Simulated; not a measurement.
# One shape, several levels: doublet [SiH2]−

Aim: a comparison of 6 runs (U-wB97M-V/3-21G, U-wB97X/cc-pVDZ, UBLYP/cc-pVDZ, UCAM-B3LYP/cc-pVDZ, UPBE/cc-pVDZ, RPA@PBE/3-21G) of doublet [SiH2]−. 

Program for the calculation: unnamed code.

**Experimental background.**

Silylene is a bent molecule with a singlet ground state, in which silicon keeps a lone pair of largely s character and binds the two hydrogens mainly through its p orbitals, so that the H–Si–H angle lies close to a right angle. Reference works give this angle as 92.5° [1] and, for the effective r₀ structure, 92.1° [4]; the Si–H bond length is given as 0.1516 nm [1].

The compiled rotational constants of the ground vibrational level are A₀ = 8.096 cm⁻¹, B₀ = 7.021 cm⁻¹ and C₀ = 3.700 cm⁻¹ [4]. Zero-point motion lowers them slightly, by roughly 2% or less, from the constants of the static equilibrium geometry.

The lone pair also governs the lowest singlet excitation, Ã ¹B₁ ← X̃¹A₁, which promotes one of its electrons into the empty out-of-plane p orbital. Laser-induced fluorescence in silane or disilane plasmas uses excitation at 580 nm [5]. This wavelength pumps a single vibronic band, and is neither an absorption maximum nor a vertical excitation energy.

For the energy of forming the molecule from the elements, a reference work gives an enthalpy of 273 ± 2 kJ/mol for the singlet at 298 K [3]. Older compiled values are lower: kinetic work is quoted at 243, 248, 254 ± 5 and 256 ± 5 kJ/mol [1], and another compilation gives 245.2 ± 15 kJ/mol at 298 K [2]. Later work supports a value near 273 kJ/mol, which is therefore the one to set beside a calculation. The comparison requires the singlet state, since the triplet lies well above it. As compiled figures, these values suit a general check of structure and energetics better than a fine test of method.

Sources

[1] a printed reference work, on structures and heats of formation of silylenes
[2] a printed reference work, on heats of formation of free radicals
[3] a printed reference work, on enthalpies of formation of free radicals
[4] a printed reference work, on rotational constants and geometry of small molecules
[5] a printed reference work, on laser-induced fluorescence detection of plasma species

This is context; the session makes no direct comparison.

### Step 1. The molecule

[SiH2]−: 3 atoms, total charge -1, spin state doublet. As SMILES of the parent species, `[H][Si][H]`. The shape is that of a GFN2-xTB optimisation. That shape belongs to the parent species and isn't relaxed for this state.

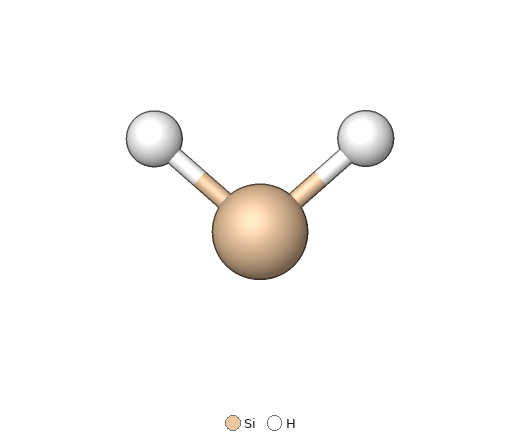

The structure, seen from a chosen angle (silicon light orange, hydrogen white).

### Step 2. The energy at U-wB97M-V/3-21G (run 1)

Contents of input.yaml:

```yaml
crystal:
  periodic: [false, false, false]
  atoms:
    - symbol: Si
      position_ang: [0.005220, -0.008160, -0.655700]
    - symbol: H
      position_ang: [1.110230, -0.020010, 0.337410]
    - symbol: H
      position_ang: [-1.115450, 0.028170, 0.318290]
basis:
  gaussian:
    orbitals: 3-21G.json
total_charge: -1
magnetization:
  spin_polarized: true
  initial_magnetization: 1
hamiltonian:
  xc: {name: wB97M-V}
accuracy: high
```

The basis set 3-21G is read from a file made from the Basis Set Exchange's data (not shown).

The run is started by

```console
$ dft run input.yaml --threads 1 --pin off --max-ram 2610MiB --events-out events.jsonl --progress --plain --runs-dir runs
```

Output:

```text
Warning: RAYON_NUM_THREADS=1 ignored (pool sized by the plan → 1); use --threads N
Functional definition: wB97M-V
  name "wB97M-V"
  parameter omega = 0.3/bohr
  parameter cx = 0.15
  parameter cx01 = 1.007
  parameter cx10 = 0.259
  parameter css00 = 0.443
  parameter css04 = -1.437
  parameter css10 = -4.535
  parameter css20 = -3.390
  parameter css43 = 4.278
  parameter cos00 = 1.000
  parameter cos10 = 1.358
  parameter cos20 = 2.924
  parameter cos21 = -8.812
  parameter cos60 = -1.390
  parameter cos61 = 9.142
  parameter b = 6.0
  parameter c = 0.01
  gx(w, u) = 1 - cx + cx01*u + cx10*w
  gss(w, u) = css00 + css04*u^4 + css10*w + css20*w^2 + css43*w^4*u^3
  gos(w, u) = cos00 + cos10*w + (cos20 + cos21*u)*w^2 + (cos60 + cos61*u)*w^6
  exchange = spin_sum(e_x_unif_sr(omega)*gx(b97_w, b97_u_x)) + cx*exact_x_sr(omega) + exact_x_lr(omega)
  correlation = spin_sum(e_c_pw_mod_same_spin*gss(b97_w, b97_u_same))
      + integral(e_c_pw_mod_opposite_spin*gos(b97_w_opposite, b97_u_opposite)) + vv10(b, c)
330 factors; integrals over basis functions are off by at most 2.8e-9 eV
138 factors; integrals over basis functions are off by at most 7.8e-10 eV
mean field evaluation 1: about -7865.4174 eV, gradient 4.3e0 eV
mean field evaluation 2: about -7865.5990 eV, gradient 1.2e0 eV
mean field evaluation 4: about -7865.6121 eV, gradient 8.0e-2 eV
mean field evaluation 8: about -7865.6106 eV, gradient 6.5e-3 eV
mean field evaluation 16: about -7865.6106 eV, gradient 9.3e-8 eV
mean field -7865.61060144 eV, -289.0558581007 hartree, gradient 9.5e-8 eV, S^2 0.751090; 0 other end points of the search recorded, 0 dependent functions left out
reference -7865.61060409 eV, -289.0558581980 hartree; 9, 8 occupied and 8, 9 virtual orbitals, 330 factors
Total energy: -7865.61060409 eV, -289.0558581980 hartree
```

It took 9.6 s on 1 thread of Arm Neoverse V1, shared host; peak memory 0.32 GiB.

### Step 3. A single-point energy at U-wB97X/cc-pVDZ (run 2)

Contents of in.yaml:

```yaml
crystal:
  periodic: [false, false, false]
  atoms:
    - {symbol: Si, position_ang: [0.005220, -0.008160, -0.655700]}
    - {symbol: H, position_ang: [1.110230, -0.020010, 0.337410]}
    - {symbol: H, position_ang: [-1.115450, 0.028170, 0.318290]}
basis:
  gaussian: {orbitals: cc-pVDZ}
total_charge: -1
magnetization: {spin_polarized: true, initial_magnetization: 1}
hamiltonian: {xc: {name: wB97X}}
accuracy: high
```

The run is started by

```console
$ dft run in.yaml --threads 1 --pin off --max-ram 2610MiB --events-out events.jsonl --progress --plain --runs-dir runs
```

Output, shortened:

```text
Warning: RAYON_NUM_THREADS=1 ignored (pool sized by the plan → 1); use --threads N
Functional definition: wB97X
  name "wB97X"
[...]
      + exact_x_lr(omega)
[...]
      + integral(e_c_pw_opposite_spin*poly(b97_u_opposite, 1, cos1, cos2, cos3, cos4))
555 factors; integrals over basis functions are off by at most 2.7e-9 eV
171 factors; integrals over basis functions are off by at most 9.4e-10 eV
[...]
mean field -7908.19954170 eV, -290.6209727874 hartree, gradient 2.7e-8 eV, S^2 0.755685; 0 other end points of the search recorded, 0 dependent functions left out
reference -7908.19954022 eV, -290.6209727327 hartree; 9, 8 occupied and 19, 20 virtual orbitals, 555 factors
Total energy: -7908.19954022 eV, -290.6209727327 hartree
```

Run time: 8.1 s. Hardware: 1 thread of Arm Neoverse V1, shared host; peak memory 0.26 GiB.

Run 3 isn't shown in full; the table further down has it.

### Step 4. The energy at UCAM-B3LYP/cc-pVDZ (run 4)

Contents of molecule.yaml:

```yaml
crystal:
  periodic: [false, false, false]
  atoms:
    - {symbol: Si, position_ang: [0.005220, -0.008160, -0.655700]}
    - {symbol: H, position_ang: [1.110230, -0.020010, 0.337410]}
    - {symbol: H, position_ang: [-1.115450, 0.028170, 0.318290]}
basis:
  gaussian:
    orbitals: cc-pVDZ
accuracy: high
hamiltonian:
  xc: {name: CAM-B3LYP}
total_charge: -1
magnetization:
  spin_polarized: true
  initial_magnetization: 1
```

The run is started by

```console
$ dft run molecule.yaml --threads 1 --pin off --max-ram 2610MiB --events-out events.jsonl --progress --plain --runs-dir runs
```

Output:

```text
Warning: RAYON_NUM_THREADS=1 ignored (pool sized by the plan → 1); use --threads N
Functional definition: CAM-B3LYP
  name "CAM-B3LYP"
  parameter alpha = 0.19
  parameter beta = 0.46
  parameter omega = 0.33/bohr
  parameter ac = 0.81
  exchange = (1 - alpha - beta)*b88_x + beta*b88_x_sr(omega) + alpha*exact_x + beta*exact_x_lr(omega)
  correlation = (1 - ac)*vwn5_c + ac*lyp_c
555 factors; integrals over basis functions are off by at most 2.7e-9 eV
180 factors; integrals over basis functions are off by at most 1.5e-9 eV
mean field evaluation 1: about -7908.3134 eV, gradient 4.1e0 eV
mean field evaluation 2: about -7908.4635 eV, gradient 1.3e0 eV
mean field evaluation 4: about -7908.4961 eV, gradient 4.0e-1 eV
mean field evaluation 8: about -7908.4983 eV, gradient 3.2e-3 eV
mean field evaluation 16: about -7908.4983 eV, gradient 1.9e-6 eV
mean field -7908.49830505 eV, -290.6319521378 hartree, gradient 1.9e-8 eV, S^2 0.755315; 0 other end points of the search recorded, 0 dependent functions left out
reference -7908.49831895 eV, -290.6319526489 hartree; 9, 8 occupied and 19, 20 virtual orbitals, 555 factors
Total energy: -7908.49831895 eV, -290.6319526489 hartree
```

It took 2.2 s on 1 thread of Arm Neoverse V1, shared host; peak memory 0.11 GiB.

Run 5 isn't shown in full; the table further down has it.

### Step 5. A single-point energy at RPA@PBE/3-21G (run 6)

Edit input.yaml of step 2 so:

```diff
@@ -12,3 +12,5 @@
     orbitals: 3-21G.json
-total_charge: -1
+hamiltonian:
+  xc: pbe
+accuracy: high
 magnetization:
@@ -16,4 +18,5 @@
   initial_magnetization: 1
-hamiltonian:
-  xc: {name: wB97M-V}
-accuracy: high
+total_charge: -1
+correlation:
+  method: rpa
+  frozen_orbitals: {H: 0, Si: 5}
```

The basis set 3-21G is read from a file made from the Basis Set Exchange's data (not shown).

The run is started by

```console
$ dft run input.yaml --threads 1 --pin off --max-ram 2610MiB --events-out events.jsonl --progress --plain --runs-dir runs
```

Output:

```text
Warning: RAYON_NUM_THREADS=1 ignored (pool sized by the plan → 1); use --threads N
Functional definition: PBE
  name "PBE"
  parameter kappa = 0.804
  parameter beta = 0.06672455060314922
  exchange = pbe_x(kappa = kappa, mu = beta*pi^2/3)
  correlation = pbe_c(beta = beta)
330 factors; integrals over basis functions are off by at most 2.8e-9 eV
mean field evaluation 1: about -7862.0949 eV, gradient 3.9e0 eV
mean field evaluation 2: about -7862.0903 eV, gradient 4.0e0 eV
mean field evaluation 4: about -7862.1971 eV, gradient 5.0e-1 eV
mean field evaluation 8: about -7862.1995 eV, gradient 1.7e-3 eV
mean field evaluation 16: about -7862.1995 eV, gradient 3.9e-9 eV
mean field -7862.19949114 eV, -288.9305021091 hartree, gradient 4.0e-9 eV, S^2 0.751851; 0 other end points of the search recorded, 0 dependent functions left out
5 core orbitals not correlated: weight in the atoms' cores, before any rotation towards them, 1.000 or more for the frozen orbitals, at most 0.000 for the correlated occupied ones
reference -7850.10814110 eV, -288.4861531909 hartree; 4, 3 occupied and 8, 9 virtual orbitals, 330 factors
Total energy: -7853.00498966 eV, -288.5926104121 hartree
```

It took 1 s on 1 thread of Arm Neoverse V1, shared host; peak memory 0.1 GiB.

### Step 6. All runs side by side

| run | level | frozen core orbitals | energy (Eh) | ⟨S²⟩ | wall time |
| --- | --- | --- | --- | --- | --- |
| 1 | U-wB97M-V/3-21G | – | -289.055858 | 0.751 | 9.6 s |
| 2 | U-wB97X/cc-pVDZ | – | -290.620973 | 0.756 | 8.1 s |
| 3 | UBLYP/cc-pVDZ | – | -290.617915 | 0.753 | 1.5 s |
| 4 | UCAM-B3LYP/cc-pVDZ | – | -290.631953 | 0.755 | 2.2 s |
| 5 | UPBE/cc-pVDZ | – | -290.474414 | 0.754 | 1.5 s |
| 6 | RPA@PBE/3-21G | 5 | -288.592610 | 0.752 | 1 s |

### Step 7. What came out

| quantity | value |
| --- | --- |
| run 6: total energy | -288.59261 Eh |
| run 6: RPA correlation energy (valence) | -106.5 mEh |
| run 6: ⟨S²⟩ of the reference determinant | 0.752 |

In words: Totals of different functionals can't be ranked against each other. All runs together took 24 s, the longest 9.6 s.
